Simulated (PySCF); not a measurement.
**AlCl3 (aluminium trichloride (monomer)): levels of theory compared**

We compute a comparison of 6 runs (HF/STO-3G, HF/def2-SVP, HF/def2-TZVP, B3LYP/6-31G*, PBE/aug-cc-pVDZ, CAM-B3LYP/pcseg-2) of AlCl3 (aluminium trichloride (monomer)). The job is set up through a Python script.

Program for the calculation: PySCF 2.14.0.

**Experimental background.**

The AlCl₃ monomer is a planar molecule of D₃h symmetry, in which three equivalent polar Al–Cl bonds surround an aluminium atom that is short of an electron pair and therefore readily forms the chlorine-bridged dimer Al₂Cl₆.

For the length of these bonds, one reference work gives 2.063 Å from gas electron diffraction [5] and another gives 206.8 pm (2.068 Å) [4], a difference of 0.005 Å. The electron-diffraction distance is averaged over thermal vibration and so exceeds the equilibrium distance of a static calculation, by roughly 0.01 Å.

The valence orbitals appear in the gas-phase photoelectron spectrum, for which a reference work lists six bands. The first four, at 12.01, 12.47, 12.73 and 13.33 eV, are assigned to chlorine π orbitals, and the last two, at 14.04 and 15.97 eV, to σ-bonding orbitals [3]. This count matches the symmetry: in D₃h the six chlorine π orbitals form four levels, two of them doubly degenerate, and the three σ-bonding orbitals form two levels, one of them doubly degenerate. The π bands span 1.32 eV, and the two σ bands lie 1.93 eV apart.

The enthalpy of formation of the gaseous monomer from the elements is given in compilations as −584.50 kJ/mol [1] and −583.2 kJ/mol [2], which differ by 1.3 kJ/mol. Both refer to one mole of AlCl₃ units as separate molecules, so the energy released on dimerisation is not included.

Sources

[1] a printed reference work, on thermochemical data of aluminium and boron compounds
[2] a printed reference work, on standard thermodynamic data of inorganic compounds
[3] a printed reference work, on photoelectron spectra of gaseous metal halides and oxides
[4] a printed reference work, on bond lengths and angles of period 3 molecules
[5] a printed reference work, on gas-phase structures of small inorganic molecules

This is context; the session makes no direct comparison.

## (1) The structure to begin with

AlCl3 has 4 atoms, charge 0, and is taken as a singlet. As SMILES, `Cl[Al](Cl)Cl`. The coordinates come from a PBE0-D4/def2-TZVP relaxation.

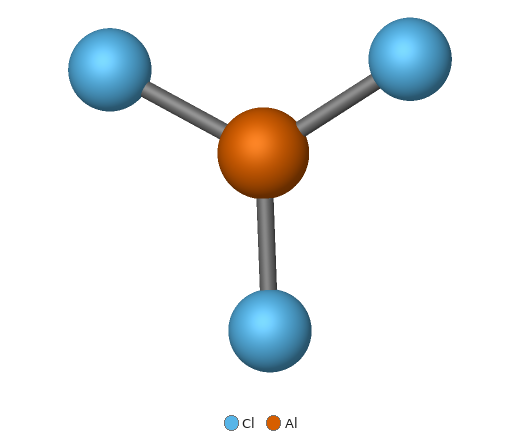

The structure, seen from a chosen angle (chlorine blue, aluminium orange).

## (2) Energy and forces at HF/STO-3G (run 1)

mol.xyz reads:

```xyz
4
AlCl3
Cl    -1.135050    -0.108440     1.726210
Al     0.000010     0.000000    -0.000020
Cl     1.741960    -1.104030    -0.163630
Cl    -0.606920     1.212480    -1.562570
```

run.py reads:

```python
import pyscf.grad
from pyscf import gto

molecule = gto.Mole()
molecule.atom = 'mol.xyz'
molecule.max_memory = 1860
molecule.basis = 'sto-3g'
molecule.verbose = 3
molecule.build()

mf = molecule.RHF()
mf.conv_tol = 1e-10
mf.kernel()
if not mf.converged:
    mf = mf.newton().run(mf.mo_coeff, mf.mo_occ)

etot = mf.e_tot
print('Final energy', etot)
grad = mf.Gradients().kernel()
mf.analyze()
```

Command:

```bash
$ OMP_NUM_THREADS=1 python run.py
```

Output:

```text
converged SCF energy = -1603.02658542896
Final energy -1603.0265854289628
--------------- RHF gradients ---------------
         x                y                z
0 Cl    -0.0049847084    -0.0004760062     0.0075807429
1 Al    -0.0000016130    -0.0000001901     0.0000015013
2 Cl     0.0076552734    -0.0048527121    -0.0007170034
3 Cl    -0.0026689520     0.0053289083    -0.0068652408
----------------------------------------------
**** MO energy ****
MO #1   energy= -103.663282588218  occ= 2
MO #2   energy= -103.663281479053  occ= 2
MO #3   energy= -103.663279556977  occ= 2
MO #4   energy= -58.0278131286138  occ= 2
MO #5   energy= -10.3564832468469  occ= 2
MO #6   energy= -10.3563966132484  occ= 2
MO #7   energy= -10.3563951909631  occ= 2
MO #8   energy= -7.79976421267627  occ= 2
MO #9   energy= -7.79968556881216  occ= 2
MO #10  energy= -7.79968415569639  occ= 2
MO #11  energy= -7.79530553899843  occ= 2
MO #12  energy= -7.79513507411074  occ= 2
MO #13  energy= -7.79513369071361  occ= 2
MO #14  energy= -7.79486667178825  occ= 2
MO #15  energy= -7.79486543692061  occ= 2
MO #16  energy= -7.7948597824092   occ= 2
MO #17  energy= -4.93642716775173  occ= 2
MO #18  energy= -3.16598096617274  occ= 2
MO #19  energy= -3.16598088423122  occ= 2
MO #20  energy= -3.16471675903799  occ= 2
MO #21  energy= -1.04369713588329  occ= 2
MO #22  energy= -1.01461148354377  occ= 2
MO #23  energy= -1.01460970779927  occ= 2
MO #24  energy= -0.556835335657771 occ= 2
MO #25  energy= -0.473039712572315 occ= 2
MO #26  energy= -0.473037499573381 occ= 2
MO #27  energy= -0.44710490456147  occ= 2
MO #28  energy= -0.416176725522136 occ= 2
MO #29  energy= -0.416175245810681 occ= 2
MO #30  energy= -0.412739157814407 occ= 2
MO #31  energy= -0.412738188399922 occ= 2
MO #32  energy= -0.409522784376634 occ= 2
MO #33  energy= 0.210714488746614  occ= 0
MO #34  energy= 0.225311233012902  occ= 0
MO #35  energy= 0.489579587779749  occ= 0
MO #36  energy= 0.489595459786216  occ= 0
 ** Mulliken atomic charges  **
charge of    0Cl =     -0.32330
charge of    1Al =      0.96991
charge of    2Cl =     -0.32330
charge of    3Cl =     -0.32330
Dipole moment(X, Y, Z, Debye):  0.00012, -0.00002, -0.00020
```

Run time: 4.5 s. Hardware: 1 thread of Intel Xeon at 2.50GHz (Skylake/Cascade Lake), shared host; peak memory 0.12 GiB.

## (3) Energy and forces at HF/def2-SVP (run 2)

input.py reads:

```python
import pyscf.grad
from pyscf import gto

mol = gto.Mole()
mol.atom = '''
Cl      -1.135050      -0.108440       1.726210
Al       0.000010       0.000000      -0.000020
Cl       1.741960      -1.104030      -0.163630
Cl      -0.606920       1.212480      -1.562570
'''
mol.spin = 0
mol.basis = 'def2-svp'
mol.max_memory = 1860
mol.charge = 0
mol.verbose = 4
mol.build()

myscf = mol.RHF()
myscf.conv_tol = 1e-10
myscf.kernel()
if not myscf.converged:
    myscf = myscf.newton().run(myscf.mo_coeff, myscf.mo_occ)

etot = myscf.e_tot
print('E(%s) = %.9f' % ('HF', etot))
grad = myscf.Gradients().kernel()
dip = myscf.dip_moment()
pop, q = myscf.mulliken_pop()
```

Command:

```bash
$ OMP_NUM_THREADS=1 python input.py
```

Output:

```text
PySCF version 2.14.0

[... 56 lines left out ...]
converged SCF energy = -1620.13484577252
[... 11 lines left out ...]
Dipole moment(X, Y, Z, Debye):  0.00007, -0.00002, -0.00012
[... 77 lines left out ...]
charge of    3Cl =     -0.33747
```

Wall time 7.5 s (1 thread of Intel Xeon at 2.50GHz (Skylake/Cascade Lake), shared host); peak memory 0.14 GiB.

Runs 3 to 4 aren't shown in full; the table further down has their settings and results.

## (4) Energy and gradient at PBE/aug-cc-pVDZ (run 5)

input.xyz reads:

```xyz
4

Cl    -1.135050    -0.108440     1.726210
Al     0.000010     0.000000    -0.000020
Cl     1.741960    -1.104030    -0.163630
Cl    -0.606920     1.212480    -1.562570
```

job.py reads:

```python
# Cl[Al](Cl)Cl
from pyscf import gto, dft

mol = gto.M(
    atom='input.xyz',
    spin=0,
    basis='aug-cc-pvdz',
    max_memory=1860,
    verbose=3,
)

mf = dft.RKS(mol, xc='pbe')
mf.conv_tol = 1e-10
mf.grids.level = 5
mf.kernel()
if not mf.converged:
    mf = mf.newton().run(mf.mo_coeff, mf.mo_occ)

e_tot = mf.e_tot
print(f'total energy: {e_tot:.8f} hartree')
grad = mf.nuc_grad_method().kernel()
dip = mf.dip_moment()
pop, q = mf.mulliken_pop()
```

Command:

```bash
$ OMP_NUM_THREADS=1 python job.py
```

Output:

```text
converged SCF energy = -1622.54780052039
total energy: -1622.54780052 hartree
[... 7 lines left out ...]
Dipole moment(X, Y, Z, Debye):  0.00004, -0.00001, -0.00007
[... 113 lines left out ...]
charge of    3Cl =     -0.23065
```

Run time: 45 s. Hardware: 1 thread of Intel Xeon at 2.50GHz (Skylake/Cascade Lake), shared host; peak memory 1.1 GiB.

## (5) Energy and gradient at CAM-B3LYP/pcseg-2 (run 6)

run.py reads:

```python
from pyscf import gto, dft

molecule = gto.M(
    atom='Cl -1.135050 -0.108440 1.726210; Al 0.000010 0.000000 -0.000020; Cl 1.741960 -1.104030 -0.163630; Cl -0.606920 1.212480 -1.562570',
    verbose=4,
    spin=0,
    basis='pcseg-2',
    max_memory=1860,
)

ks = dft.RKS(molecule)
ks.xc = 'cam-b3lyp'
ks.grids.level = 5
ks.conv_tol = 1e-10
ks.kernel()
if not ks.converged:
    ks = ks.newton().run(ks.mo_coeff, ks.mo_occ)

e_final = ks.e_tot
print(f'total energy: {e_final:.8f} hartree')
grad = ks.nuc_grad_method().kernel()
ks.analyze()
```

Command:

```bash
$ OMP_NUM_THREADS=1 python run.py
```

Output:

```text
PySCF version 2.14.0

[... 89 lines left out ...]
DFT Exchange-Correlation Energy =     -103.622772999684756
[... 18 lines left out ...]
MO #17  energy= -4.29399070458239  occ= 2
[... 16 lines left out ...]
MO #34  energy= -0.0106014006291766 occ= 0
[... 16 lines left out ...]
MO #51  energy= 0.435455291132787  occ= 0
[... 16 lines left out ...]
MO #68  energy= 0.847463447417741  occ= 0
[... 16 lines left out ...]
MO #85  energy= 2.17252326992091   occ= 0
[... 16 lines left out ...]
MO #102 energy= 2.28154403590296   occ= 0
[... 16 lines left out ...]
MO #119 energy= 3.5639138876198    occ= 0
[... 16 lines left out ...]
MO #136 energy= 32.2072425984911   occ= 0
[... 143 lines left out ...]
Dipole moment(X, Y, Z, Debye):  0.00006, -0.00001, -0.00010
```

Wall time 5.1 min (1 thread of Intel Xeon at 2.50GHz (Skylake/Cascade Lake), shared host); peak memory 1.5 GiB.

## (6) The series

```csv
run,level,Cartesian functions,integration grid,energy (Eh),dipole moment (D),HOMO energy (eV),LUMO energy (eV),wall time
1,HF/STO-3G,no,–,-1603.026585,0.00,-11.14,5.73,4.5 s
2,HF/def2-SVP,no,–,-1620.134846,0.00,-12.57,1.98,7.5 s
3,HF/def2-TZVP,no,–,-1620.693123,0.00,-12.69,1.81,78 s
4,B3LYP/6-31G* (Cartesian functions),yes,5,-1623.232914,0.00,-9.06,-1.64,40 s
5,PBE/aug-cc-pVDZ,no,5,-1622.547801,0.00,-8.02,-2.34,45 s
6,CAM-B3LYP/pcseg-2,no,5,-1623.374970,0.00,-10.82,-0.38,5.1 min
```

## (7) What came out

| quantity | value |
| --- | --- |
| run 6: total energy | -1623.37497 Eh |
| run 6: dipole moment | 0.00 D |
| run 6: HOMO energy | -10.82 eV |
| run 6: LUMO energy | -0.38 eV |
| run 6: HOMO–LUMO gap | 10.45 eV |
| run 6: largest force on an atom | 0.136 eV/Å |

In words: The HOMO–LUMO gap runs from 5.68 eV (PBE/aug-cc-pVDZ) to 16.88 eV (HF/STO-3G). The two ends differ in method and basis. Totals of different functionals can't be ranked against each other. In run 1 the basis is minimal, so the values are rough. All runs together took 8 min, the longest 5.1 min.
